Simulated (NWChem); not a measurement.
# Cu2 (SMILES [Cu][Cu]): levels of theory compared

Wanted: a comparison of 6 runs (SVWN5/def2-SVPD, B3LYP/6-31G*, BHLYP/def2-SVPD, CAM-B3LYP/def2-SVPD, CCSD/def2-SVPD) of Cu2. 

The results are computed with NWChem 7.3.0.

4 further runs of the same task are left out: 2 that didn't finish, 2 set aside as unsound or not needed.

**What is known from experiment.**

The values below describe the free Cu₂ molecule and are all taken from reference works. The spectroscopic constants refer to its ¹Σg⁺ ground state.

Supersonic beam spectroscopy, applied to dimers in a jet, gives a first ionisation potential of 7.894 ± 0.015 eV [2]. A second compilation lists 7.90 eV [1], the same within that uncertainty. The jet work also gives a harmonic stretching frequency of 266.1 cm⁻¹ [2]. Compiled spectroscopic data put ωe at 266.4 cm⁻¹ [6], while another value from gas-phase spectroscopy is 264.55 cm⁻¹ [3]. These three frequencies span just under 2 cm⁻¹.

Optical spectroscopy of the gas-phase dimer gives an equilibrium bond length of 2.220 Å [2]. A compiled distance of 4.19 a.u. [7] agrees with this to within 0.01 Å. Another compilation has 2.21 Å [6], slightly below the usual 2.22 Å and possibly truncated, so 2.220 Å is the better reference.

High-temperature mass spectrometry gives a dissociation energy D₀ of 2.04 eV, corrected to 0 K with partition functions [3]. Compiled bond energies of 46 kcal/mol [4] and 45 ± 2 kcal/mol [5] correspond to about 2.0 eV, and the mass-spectrometric result lies right at the upper limit of the range quoted for the latter. A well depth Dₑ calculated with fixed nuclei should be compared with D₀ only after subtracting the zero-point energy of the stretch, about 0.02 eV.

Thermochemical tables give a standard enthalpy of formation of 484.2 kJ/mol for the gaseous dimer [8]. This is measured from solid copper, so it combines the cost of vaporising two atoms with the energy regained when they bind, and is not itself a bond energy.

Sources

[1] a printed reference work, on ionic radii, ionisation potentials and electron affinities
[2] a printed reference work, on bond lengths and energies of transition metal dimers
[3] a printed reference work, on spectroscopic constants of transition-metal dimer molecules
[4] a printed reference work, on lone pairs, electronegativity and diatomic bond energies
[5] a printed reference work, on relativistic effects in heavy metal hydrides and dimers
[6] a printed reference work, on molecular orbitals and spectroscopic parameters of dimers
[7] a printed reference work, on real-space finite-difference calculations of diatomic molecules
[8] a printed reference work, on standard thermodynamic properties of inorganic substances

The runs below aren't set against these values.

### Step 1. The structure to begin with

The species is Cu2 (2 atoms), meant as a singlet with charge 0. SMILES: `[Cu][Cu]`. The bond length is the measured one.

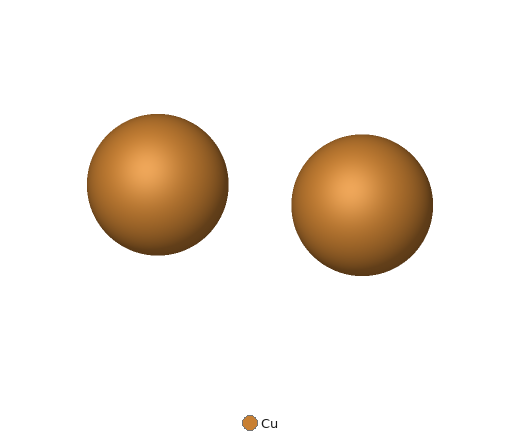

The structure, seen from a chosen angle (copper orange).

### Step 2. Energy and gradient at SVWN5/def2-SVPD (run 1)

Contents of geom.nw:

```
start geom
memory stack 880 mb heap 220 mb global 1100 mb
geometry noautosym nocenter noautoz
  Cu     0.000000     0.000000     0.000000
  Cu     0.000000     0.000000     2.219700
end
basis spherical bse
  Cu library def2-SVPD
end
dft
  xc slater vwn_5
  grid xfine
  convergence energy 1e-08
  iterations 100
  mulliken
  print low
end
task dft gradient
```

Started as:

```
$ nwchem geom.nw > geom.out
```

The log of the run:

```text
[...]
 d= 0,ls=0.0,diis     1  -3274.6918497264 -3.48D+03  9.37D+00  4.32D+00     1.1
[...]
 d= 0,ls=0.5,diis    67  -3275.0328954319 -8.25D-09  2.51D-06  1.09D-07    43.9
         Total DFT energy =    -3275.032895438555
      One electron energy =    -4974.492010717559
           Coulomb energy =     1627.754659872990
    Exchange-Corr. energy =     -128.790235952613
 Nuclear repulsion energy =      200.494691358628
[...]
      Total Density - Mulliken Population Analysis
     ---------------------------------------------
    Atom       Charge   Shell Charges
 -----------   ------   -------------------------------------------------------
    1 Cu  29    29.00   2.00  2.00  2.00  0.99  0.12  6.00  6.00  0.08 -0.03  7.83  2.01  0.00
    2 Cu  29    29.00   2.00  2.00  2.00  0.99  0.12  6.00  6.00  0.08 -0.03  7.83  2.01  0.00
[...]
                         DFT ENERGY GRADIENTS
    atom               coordinates                        gradient
                 x          y          z           x          y          z
   1 Cu      0.000000   0.000000   0.000000    0.000000  -0.000000  -0.015076
   2 Cu      0.000000   0.000000   4.194625   -0.000000   0.000000   0.015076
 Task  times  cpu:       46.1s     wall:       46.1s
 Total times  cpu:       46.1s     wall:       46.1s
```

Run time: 47 s. Hardware: 1 thread of Intel Xeon Platinum 8488C (Sapphire Rapids), shared host; peak memory 0.13 GiB.

### Step 3. Energy and gradient at B3LYP/6-31G(d) (spherical functions) (run 2)

Contents of cu2.xyz:

```xyz
2
Cu2
Cu     0.000000     0.000000     0.000000
Cu     0.000000     0.000000     2.219700
```

Contents of run.py:

```python
from ase.io import read
from ase.calculators.nwchem import NWChem

atoms = read('cu2.xyz')

calc = NWChem(
    label='cu2',
    theory='dft',
    memory='2200 mb',
    basis='6-31G*',
    basispar='spherical bse',
    dft={'xc': 'b3lyp', 'mult': '1', 'grid': 'xfine', 'convergence': 'energy 1e-08', 'iterations': '100', 'mulliken': None},
)
atoms.calc = calc

forces = atoms.get_forces()
print("Total energy (eV):", round(atoms.get_potential_energy(), 6))
print("forces (eV/A):")
for s, f in zip(atoms.symbols, forces):
    print(f"{s:2s} {f[0]:10.5f} {f[1]:10.5f} {f[2]:10.5f}")
print("dipole (e A):", atoms.get_dipole_moment().round(4))
```

Started as:

```
$ export ASE_NWCHEM_COMMAND="nwchem PREFIX.nwi > PREFIX.nwo"
$ python run.py
```

The log of the run:

```text
Total energy (eV): -89264.55792
forces (eV/A):
Cu   -0.00000   -0.00000    2.31055
Cu    0.00000    0.00000   -2.31055
dipole (e A): [-0. -0.  0.]
```

The calculator wrote cu2.nwi:

```
title "cu2"

permanent_dir cu2

scratch_dir cu2

start cu2

geometry units angstrom nocenter noautosym noautoz
  Cu 0.0000000000000000e+00 0.0000000000000000e+00 0.0000000000000000e+00
  Cu 0.0000000000000000e+00 0.0000000000000000e+00 2.2197000000000000e+00
end

memory 2200 mb

basis spherical bse noprint
   * library 6-31G*
end

dft
  xc b3lyp
  mult 1
  grid xfine
  convergence energy 1e-08
  iterations 100
  mulliken
end

task dft gradient
```

cu2.nwo:

```text
Northwest Computational Chemistry Package (NWChem) 7.3.0
             --------------------------------------------------------

           Job information
           ---------------

    nwchem branch   = 7.3.0
    use scalapack   = T
    input           = cu2.nwi
    prefix          = cu2.
    data base       = cu2/cu2.db
    status          = startup
    nproc           =        1

           Memory information
           ------------------

    heap     =     72089596 doubles =      550.0 Mbytes
    stack    =     72089601 doubles =      550.0 Mbytes
    global   =    144179200 doubles =     1100.0 Mbytes (distinct from heap & stack)
    total    =    288358397 doubles =     2200.0 Mbytes
    verify   = yes
    hardfail = no

[... 70 lines left out ...]
  convergence criterion.
[... 38 lines left out ...]
          Spatial weights used:  Erf1
[... 80 lines left out ...]
         Total DFT energy =    -3280.412024586582
[... 3 lines left out ...]
 Nuclear repulsion energy =      200.494691358628
[... 557 lines left out ...]
          Convergence on gradient requested:  5.00D-04
[... 25 lines left out ...]
          total energy or number of iterations.
[... 18 lines left out ...]
                            NWChem DFT Gradient Module
                            --------------------------

                                        cu2

  charge          =   0.00
  wavefunction    = closed shell

                         DFT ENERGY GRADIENTS

    atom               coordinates                        gradient
                 x          y          z           x          y          z
   1 Cu      0.000000   0.000000   0.000000    0.000000   0.000000  -0.044933
   2 Cu      0.000000   0.000000   4.194625   -0.000000  -0.000000   0.044933

                 ----------------------------------------
                 |  Time  |  1-e(secs)   |  2-e(secs)   |
                 ----------------------------------------
                 |  CPU   |       0.00   |       2.90   |
                 ----------------------------------------
                 |  WALL  |       0.00   |       2.90   |
                 ----------------------------------------

 Task  times  cpu:       23.1s     wall:       23.1s
 Total times  cpu:       23.1s     wall:       23.1s
```

Run time: 24 s. Hardware: 1 thread of Intel Xeon Platinum 8488C (Sapphire Rapids), shared host; peak memory 0.13 GiB.

Run 3 isn't shown in full; the table further down has it.

### Step 4. Energy and gradient at CAM-B3LYP/def2-SVPD (run 4)

Contents of m1.xyz:

```xyz
2
Cu2 gradient
Cu     0.000000     0.000000     0.000000
Cu     0.000000     0.000000     2.219700
```

Contents of run.py:

```python
from ase.io import read
from ase.calculators.nwchem import NWChem

system = read('m1.xyz')

calc = NWChem(
    label='m1',
    theory='dft',
    memory='2200 mb',
    basis='def2-SVPD',
    basispar='spherical bse',
    dft={'xc': 'xcamb88 1.00 lyp 0.81 vwn_5 0.19 hfexch 1.00', 'cam': '0.33 cam_alpha 0.19 cam_beta 0.46', 'mult': '1', 'grid': 'xfine', 'convergence': 'energy 1e-08', 'direct': None, 'iterations': '100', 'mulliken': None},
)
system.calc = calc

forces = system.get_forces()
e = system.get_potential_energy()
print(f"E = {e:.6f} eV")
print("forces (eV/A):")
for s, f in zip(system.symbols, forces):
    print(f"{s:2s} {f[0]:10.5f} {f[1]:10.5f} {f[2]:10.5f}")
print("dipole (e A):", system.get_dipole_moment().round(4))
```

Started as:

```
$ export ASE_NWCHEM_COMMAND="nwchem PREFIX.nwi > PREFIX.nwo"
$ python run.py
```

The log of the run:

```text
E = -89273.672009 eV
forces (eV/A):
Cu    0.00000    0.00000    0.05235
Cu   -0.00000   -0.00000   -0.05235
dipole (e A): [0. 0. 0.]
```

The calculator wrote m1.nwi:

```
title "m1"

permanent_dir m1

scratch_dir m1

start m1

geometry units angstrom nocenter noautosym noautoz
  Cu 0.0000000000000000e+00 0.0000000000000000e+00 0.0000000000000000e+00
  Cu 0.0000000000000000e+00 0.0000000000000000e+00 2.2197000000000000e+00
end

memory 2200 mb

basis spherical bse noprint
   * library def2-SVPD
end

dft
  xc xcamb88 1.00 lyp 0.81 vwn_5 0.19 hfexch 1.00
  cam 0.33 cam_alpha 0.19 cam_beta 0.46
  mult 1
  grid xfine
  convergence energy 1e-08
  direct
  iterations 100
  mulliken
end

task dft gradient
```

m1.nwo:

```text
Northwest Computational Chemistry Package (NWChem) 7.3.0
             --------------------------------------------------------

           Job information
           ---------------

    nwchem branch   = 7.3.0
    use scalapack   = T
    input           = m1.nwi
    prefix          = m1.
    data base       = m1/m1.db
    status          = startup
    nproc           =        1

           Memory information
           ------------------

    heap     =     72089598 doubles =      550.0 Mbytes
    stack    =     72089595 doubles =      550.0 Mbytes
    global   =    144179200 doubles =     1100.0 Mbytes (distinct from heap & stack)
    total    =    288358393 doubles =     2200.0 Mbytes
    verify   = yes
    hardfail = no

[... 71 lines left out ...]
  convergence criterion.
[... 44 lines left out ...]
          Spatial weights used:  Erf1
[... 96 lines left out ...]
         Total DFT energy =    -3280.746961191600
[... 3 lines left out ...]
 Nuclear repulsion energy =      200.494691358628
[... 544 lines left out ...]
          Convergence on gradient requested:  5.00D-04
[... 30 lines left out ...]
          total energy or number of iterations.
[... 24 lines left out ...]
                                        m1

  charge          =   0.00
  wavefunction    = closed shell

  int_init: cando_txs set to always be  F
  intd_init: cando_txs set to always be  F

                         DFT ENERGY GRADIENTS

    atom               coordinates                        gradient
                 x          y          z           x          y          z
   1 Cu      0.000000   0.000000   0.000000   -0.000000  -0.000000  -0.001018
   2 Cu      0.000000   0.000000   4.194625    0.000000   0.000000   0.001018

                 ----------------------------------------
                 |  Time  |  1-e(secs)   |  2-e(secs)   |
                 ----------------------------------------
                 |  CPU   |       0.00   |       8.25   |
                 ----------------------------------------
                 |  WALL  |       0.00   |       8.25   |
                 ----------------------------------------

 Task  times  cpu:       67.1s     wall:       67.1s
 Total times  cpu:       67.2s     wall:       67.2s
```

Run time: 68 s. Hardware: 1 thread of Intel Xeon Platinum 8488C (Sapphire Rapids), shared host; peak memory 0.14 GiB.

Run 5 isn't shown in full; the table further down has it.

### Step 5. The energy at CCSD/def2-SVPD (run 6)

Edit cu2.xyz of step 3 so:

```diff
@@ -1,3 +1,3 @@
 2
-Cu2
+
 Cu     0.000000     0.000000     0.000000
```

Contents of run.py:

```python
from ase.io import read
from ase.calculators.nwchem import NWChem

mol = read('cu2.xyz')

calc = NWChem(
    label='cu2',
    theory='ccsd',
    memory='2200 mb',
    basis='def2-SVPD',
    basispar='spherical bse',
    scf={'nopen': '0', 'rhf': None, 'thresh': '1e-08', 'maxiter': '80'},
    ccsd={'freeze': 'core 10', 'maxiter': '60'},
    task='energy',
)
mol.calc = calc

print(f"energy = {mol.get_potential_energy():.6f} eV")
```

Started as:

```
$ export ASE_NWCHEM_COMMAND="nwchem PREFIX.nwi > PREFIX.nwo"
$ python run.py
```

The log of the run:

```text
energy = -89201.345785 eV
```

The calculator wrote cu2.nwi:

```
title "cu2"

permanent_dir cu2

scratch_dir cu2

start cu2

geometry units angstrom nocenter noautosym noautoz
  Cu 0.0000000000000000e+00 0.0000000000000000e+00 0.0000000000000000e+00
  Cu 0.0000000000000000e+00 0.0000000000000000e+00 2.2197000000000000e+00
end

memory 2200 mb

basis spherical bse noprint
   * library def2-SVPD
end

scf
  nopen 0
  rhf
  thresh 1e-08
  maxiter 80
end
ccsd
  freeze core 10
  maxiter 60
end

task ccsd energy
```

cu2.nwo:

```text
Northwest Computational Chemistry Package (NWChem) 7.3.0
             --------------------------------------------------------

           Job information
           ---------------

    nwchem branch   = 7.3.0
    use scalapack   = T
    input           = cu2.nwi
    prefix          = cu2.
    data base       = cu2/cu2.db
    status          = startup
    nproc           =        1

           Memory information
           ------------------

    heap     =     72089598 doubles =      550.0 Mbytes
    stack    =     72089595 doubles =      550.0 Mbytes
    global   =    144179200 doubles =     1100.0 Mbytes (distinct from heap & stack)
    total    =    288358393 doubles =     2200.0 Mbytes
    verify   = yes
    hardfail = no

[... 97 lines left out ...]
         Quadratically convergent ROHF
[... 16 lines left out ...]
       Final RHF  results
[... 4 lines left out ...]
      Two-electron energy =   1503.124782282515
[... 48 lines left out ...]
                       ROHF Final Molecular Orbital Analysis
[... 252 lines left out ...]
 Total MP2 energy:          -3278.167765101399709
[... 21 lines left out ...]
  Failed reading restart vector from cu2/cu2.t2
[... 3 lines left out ...]
             energy      energy      error      ampl     ampl      Block
[... 6 lines left out ...]
                  *************converged*************
[... 6 lines left out ...]
 Total CCSD energy:          -3278.089021454249178
[... 1 line left out ...]
 --------------------------------
 Spin Component Scaled (SCS) CCSD
 --------------------------------
 Same spin contribution:                 -0.234081363548675
 Same spin scaling factor:                1.130000000000000
 Opposite spin contribution:             -0.457453939423320
 Opposite spin scaling fact.:             1.270000000000000
 SCS-CCSD correlation energy:            -0.845478443877619
 Total SCS-CCSD energy:               -3278.242964595154717

 routine      calls  cpu(0)   cpu-min  cpu-ave  cpu-max   i/o
 aoccsd          1     0.02     0.02     0.02     0.02    0.00
 iterdrv         1     0.03     0.03     0.03     0.03    0.00
 pampt          25     0.28     0.28     0.28     0.28    0.00
[... 9 lines of this table left out ...]
 Total                88.80    88.80    88.80    88.80    0.00

 Task  times  cpu:      104.1s     wall:      104.1s
 Total times  cpu:      104.1s     wall:      104.1s
```

Wall time 1.8 min (1 thread of Intel Xeon Platinum 8488C (Sapphire Rapids), shared host); peak memory 0.23 GiB.

### Step 6. All runs side by side

```csv
run,level,Cartesian functions,task,energy (Eh),largest force (eV/Å),wall time
1,SVWN5/def2-SVPD,no,gradient,-3275.032895,0.775,47 s
2,B3LYP/6-31G* (spherical functions),no,gradient,-3280.412025,2.311,24 s
3,BHLYP/def2-SVPD,no,gradient,-3280.440103,0.386,30 s
4,CAM-B3LYP/def2-SVPD,no,gradient,-3280.746961,0.052,68 s
5,B3LYP/6-31G* (Cartesian functions),yes,gradient,-3280.423672,2.559,25 s
6,CCSD/def2-SVPD,no,energy,-3278.089021,–,1.8 min
```

### Step 7. What came out

```
                                           quantity           value
                                run 6: total energy  -3278.08902 Eh
         run 6: HOMO energy (Hartree–Fock orbitals)        -6.24 eV
         run 6: LUMO energy (Hartree–Fock orbitals)         0.45 eV
       run 6: HOMO–LUMO gap (Hartree–Fock orbitals)         6.69 eV
run 6: correlation energy (10 core orbitals frozen)      -691.5 mEh
```

Over runs 2, 4, 5 the HOMO–LUMO gap runs from 1.99 eV (B3LYP/6-31G*) to 5.32 eV (CAM-B3LYP/def2-SVPD). The two ends differ in method and basis. Totals of different functionals can't be ranked against each other. All runs together took 5 min, the longest 1.8 min.
